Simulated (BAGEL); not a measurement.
**GeH3F (GeFH3): HF/6-31G(d) (density fitting with qzvpp-jkfit, spherical functions)**

Aim: the vertical singlet–triplet gap of GeH3F (GeFH3) at HF/6-31G* (density fitting with qzvpp-jkfit, spherical functions), from 2 runs. 

The calculation is run with BAGEL 1.2.2.

5 further runs of the same task are left out: 3 that didn't finish, 2 set aside as unsound or not needed.

**What is known from experiment.**

Vibrational spectroscopy of the gas gives all six fundamentals of this C₃ᵥ molecule, here as compiled values. The Ge–H stretches lie at 2120.6 cm⁻¹ (ν₁, a₁) and 2131.8 cm⁻¹ (ν₄, e) [1]. The GeH₃ deformations follow at 859.0 cm⁻¹ (ν₂, a₁) and 874.2 cm⁻¹ (ν₅, e), the Ge–F stretch at 689.1 cm⁻¹ (ν₃, a₁) and the GeH₃ rock at 642.5 cm⁻¹ (ν₆, e) [1]. These are observed fundamentals, so they include anharmonicity. It matters most for the Ge–H stretches, where harmonic wavenumbers lie higher by very roughly 70 cm⁻¹.

Microwave and infrared spectroscopy together give a Ge–F bond length of 1.732 Å in the gas, also a compiled value [2]. Zero-point motion generally makes a bond length derived from rotational constants slightly longer than the equilibrium one, here by perhaps a few thousandths of an ångström.

Photoelectron spectroscopy of the gas gives a compiled vertical ionisation energy of 12.3 eV for the 2e orbital [3]. The label counts valence orbitals only, since an all-electron numbering would also include e orbitals of the germanium core. The matching calculated quantity is the energy difference between cation and neutral molecule, both at the neutral geometry; an adiabatic value would also include the relaxation of the cation.

Sources

[1] a printed reference work, on vibrational frequencies of small polyatomic molecules
[2] a printed reference work, on gas-phase molecular structures, bond lengths and angles
[3] a printed reference work, on photoelectron ionization energies of small inorganic molecules

The runs below aren't set against these values.

### 1 Starting point

GeH3F: 5 atoms, total charge 0, spin state singlet. As SMILES, `[H][Ge]([H])([H])[F]`. The shape comes from GFN2-xTB, which is rough for such elements, and wasn't checked as a minimum.

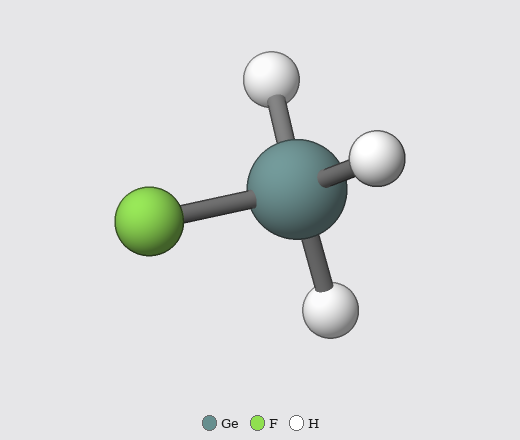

Viewed from a chosen angle; germanium teal, fluorine green, hydrogen white.

### 2 The energy at HF/6-31G(d) (density fitting with qzvpp-jkfit, spherical functions)

input.json reads:

```json
{ "bagel" : [

{
  "title" : "molecule",
  "basis" : "6-31gs.json",
  "df_basis" : "qzvpp-jkfit",
  "angstrom" : true,
  "geometry" : [
    { "atom" : "Ge", "xyz" : [      -0.001260,       0.000720,      -0.139740 ] },
    { "atom" : "F", "xyz" : [       0.010260,      -0.018210,       1.594920 ] },
    { "atom" : "H", "xyz" : [       1.448570,       0.011740,      -0.494610 ] },
    { "atom" : "H", "xyz" : [      -0.731820,       1.260740,      -0.465520 ] },
    { "atom" : "H", "xyz" : [      -0.725750,      -1.254990,      -0.495050 ] }
  ]
},

{ "title" : "hf", "charge" : 0 },

{ "title" : "print", "file" : "orbitals.molden", "orbitals" : true }

]}
```

The basis set 6-31G* is read from a file made from the Basis Set Exchange's data (not shown).

Started as:

```
BAGEL_NUM_THREADS=1 BAGEL input.json > input.out
```

The program printed:

```text
* using 1 threads per process

  ===============================================================
  ===============================================================

  *** Geometry ***

  { "atom" : "Ge", "xyz" : [     -0.002381,      0.001361,     -0.264070 ] },
  { "atom" : "F", "xyz" : [      0.019389,     -0.034412,      3.013962 ] },
  { "atom" : "H", "xyz" : [      2.737401,      0.022185,     -0.934677 ] },
  { "atom" : "H", "xyz" : [     -1.382939,      2.382453,     -0.879705 ] },
  { "atom" : "H", "xyz" : [     -1.371469,     -2.371587,     -0.935509 ] },

  Number of auxiliary basis functions:      397

  Since a DF basis is specified, we compute 2- and 3-index integrals:
    o Being stored without compression. Storage requirement is 0.009 GB

  Number of basis functions:       52
  Number of electrons      :       44

    * METHOD: MOLECULE                             0.12

  *** RHF ***

  === Nuclear Repulsion ===
   128.1491180005

      * DIIS with orbital gradients will be used.

  === RHF iteration (6-31gs.json) ===
      0      -2176.14052001          0.02352241           0.02
      1      -2176.21854331          0.01613594           0.02
      2      -2176.27053149          0.00120803           0.02
      3      -2176.27105046          0.00029520           0.02
      4      -2176.27106579          0.00007950           0.02
      5      -2176.27106776          0.00001692           0.02
      6      -2176.27106793          0.00000345           0.02
      7      -2176.27106794          0.00000074           0.02
      8      -2176.27106794          0.00000019           0.02
      9      -2176.27106794          0.00000004           0.02
     10      -2176.27106794          0.00000001           0.02
     11      -2176.27106794          0.00000000           0.02
    * SCF iteration converged.

    * Permanent dipole moment:
           (    0.007970,    -0.009526,     1.069022) a.u.

    * METHOD: HF                                   0.41

    * METHOD: PRINT                                0.01

  ===============================================================
```

It took 0.78 s on 1 thread of Arm Neoverse V2, shared host.

### 3 The triplet, same level

hf.json reads:

```json
{ "bagel": [

{
  "title": "molecule",
  "basis": "6-31gs.json",
  "df_basis": "qzvpp-jkfit",
  "angstrom": "true",
  "geometry": [
    { "atom": "Ge", "xyz": [   -0.001260,    0.000720,   -0.139740 ] },
    { "atom": "F", "xyz": [    0.010260,   -0.018210,    1.594920 ] },
    { "atom": "H", "xyz": [    1.448570,    0.011740,   -0.494610 ] },
    { "atom": "H", "xyz": [   -0.731820,    1.260740,   -0.465520 ] },
    { "atom": "H", "xyz": [   -0.725750,   -1.254990,   -0.495050 ] }
  ]
},
{
  "title": "uhf",
  "nopen": 2
},
{
  "title": "print",
  "file": "orbitals.molden",
  "orbitals": "true"
}

]}
```

The basis set 6-31G* is read from a file made from the Basis Set Exchange's data (not shown).

Started as:

```
BAGEL_NUM_THREADS=1 BAGEL hf.json > hf.out
```

The program printed:

```text
* using 1 threads per process

  ===============================================================
  ===============================================================

  *** Geometry ***

  { "atom" : "Ge", "xyz" : [     -0.002381,      0.001361,     -0.264070 ] },
  { "atom" : "F", "xyz" : [      0.019389,     -0.034412,      3.013962 ] },
  { "atom" : "H", "xyz" : [      2.737401,      0.022185,     -0.934677 ] },
  { "atom" : "H", "xyz" : [     -1.382939,      2.382453,     -0.879705 ] },
  { "atom" : "H", "xyz" : [     -1.371469,     -2.371587,     -0.935509 ] },

  Number of auxiliary basis functions:      397

  Since a DF basis is specified, we compute 2- and 3-index integrals:
    o Being stored without compression. Storage requirement is 0.009 GB

  Number of basis functions:       52
  Number of electrons      :       44

    * METHOD: MOLECULE                             0.12

  *** Open-shell HF ***

  === Nuclear Repulsion ===
   128.1491180005

      * DIIS with orbital gradients will be used.

  === UHF iteration (6-31gs.json) ===
      0      -2175.77159747          0.04884431           0.05
      1      -2175.81746652          0.04955200           0.05
      2      -2175.87161453          0.03809141           0.05
      3      -2175.95545829          0.00158764           0.05
      4      -2175.95748991          0.00103963           0.05
      5      -2175.95841409          0.00081014           0.05
      6      -2175.95918484          0.00068852           0.05
      7      -2175.96013752          0.00049815           0.05
      8      -2175.96071035          0.00021611           0.05
      9      -2175.96077953          0.00009067           0.05
     10      -2175.96078303          0.00007643           0.05
     11      -2175.96078513          0.00006933           0.05
     12      -2175.96078732          0.00006959           0.05
     13      -2175.96078587          0.00006850           0.05
     14      -2175.96078497          0.00006811           0.05
     15      -2175.96078528          0.00006824           0.05
     16      -2175.96078525          0.00006827           0.05
     17      -2175.96078518          0.00006815           0.05
     18      -2175.96078600          0.00006852           0.05
     19      -2175.96078202          0.00006620           0.05
     20      -2175.96076951          0.00005470           0.05
     21      -2175.96075992          0.00003377           0.05
     22      -2175.96075661          0.00002310           0.05
     23      -2175.96075716          0.00001727           0.05
     24      -2175.96075753          0.00001168           0.05
     25      -2175.96075776          0.00000680           0.05
     26      -2175.96075779          0.00000377           0.05
     27      -2175.96075781          0.00000203           0.05
     28      -2175.96075782          0.00000165           0.05
     29      -2175.96075782          0.00000154           0.05
     30      -2175.96075782          0.00000148           0.05
     31      -2175.96075782          0.00000146           0.05
     32      -2175.96075782          0.00000145           0.05
     33      -2175.96075782          0.00000144           0.05
     34      -2175.96075782          0.00000144           0.05
     35      -2175.96075782          0.00000143           0.05
     36      -2175.96075782          0.00000142           0.05
     37      -2175.96075782          0.00000140           0.05
     38      -2175.96075782          0.00000133           0.05
     39      -2175.96075782          0.00000129           0.05
     40      -2175.96075782          0.00000122           0.05
     41      -2175.96075781          0.00000113           0.05
     42      -2175.96075781          0.00000104           0.05
     43      -2175.96075781          0.00000097           0.05
     44      -2175.96075781          0.00000078           0.05
     45      -2175.96075781          0.00000058           0.05
     46      -2175.96075781          0.00000045           0.05
     47      -2175.96075781          0.00000026           0.05
     48      -2175.96075781          0.00000017           0.05
     49      -2175.96075781          0.00000012           0.05
     50      -2175.96075781          0.00000007           0.05
     51      -2175.96075781          0.00000005           0.05
     52      -2175.96075781          0.00000005           0.05
     53      -2175.96075781          0.00000004           0.05
     54      -2175.96075781          0.00000004           0.05
     55      -2175.96075781          0.00000004           0.05
     56      -2175.96075781          0.00000004           0.05
     57      -2175.96075781          0.00000004           0.05
     58      -2175.96075781          0.00000004           0.05
     59      -2175.96075781          0.00000004           0.05
     60      -2175.96075781          0.00000004           0.05
     61      -2175.96075781          0.00000004           0.05
     62      -2175.96075781          0.00000004           0.05
     63      -2175.96075781          0.00000004           0.05
     64      -2175.96075781          0.00000004           0.05
     65      -2175.96075781          0.00000004           0.05
     66      -2175.96075781          0.00000004           0.05
     67      -2175.96075781          0.00000004           0.05
     68      -2175.96075781          0.00000003           0.05
     69      -2175.96075781          0.00000002           0.05
     70      -2175.96075781          0.00000001           0.05
     71      -2175.96075781          0.00000000           0.05
    * SCF iteration converged.

    * S^2 (UHF) is 2.0431

    * Permanent dipole moment:
           (   -0.270923,    -0.475080,     0.423952) a.u.

    * METHOD: UHF                                  3.53

    * METHOD: PRINT                                0.01

  ===============================================================
```

It took 3.9 s on 1 thread of Arm Neoverse V2, shared host.

### 4 Outcome

Level: HF/6-31G* (density fitting with qzvpp-jkfit, spherical functions).

| quantity | value |
| --- | --- |
| singlet: total energy | -2176.27107 Eh |
| singlet: dipole moment | 2.72 D |
| singlet: HOMO energy | -13.29 eV |
| singlet: LUMO energy | 2.88 eV |
| singlet: HOMO–LUMO gap | 16.17 eV |
| triplet: total energy | -2175.96076 Eh |
| triplet: dipole moment | 1.76 D |
| triplet: ⟨S²⟩ | 2.043 |
| vertical energy of the triplet above the singlet | 8.444 eV |

**Reading.** At this shape the triplet lies 8.44 eV (195 kcal/mol) above the singlet.
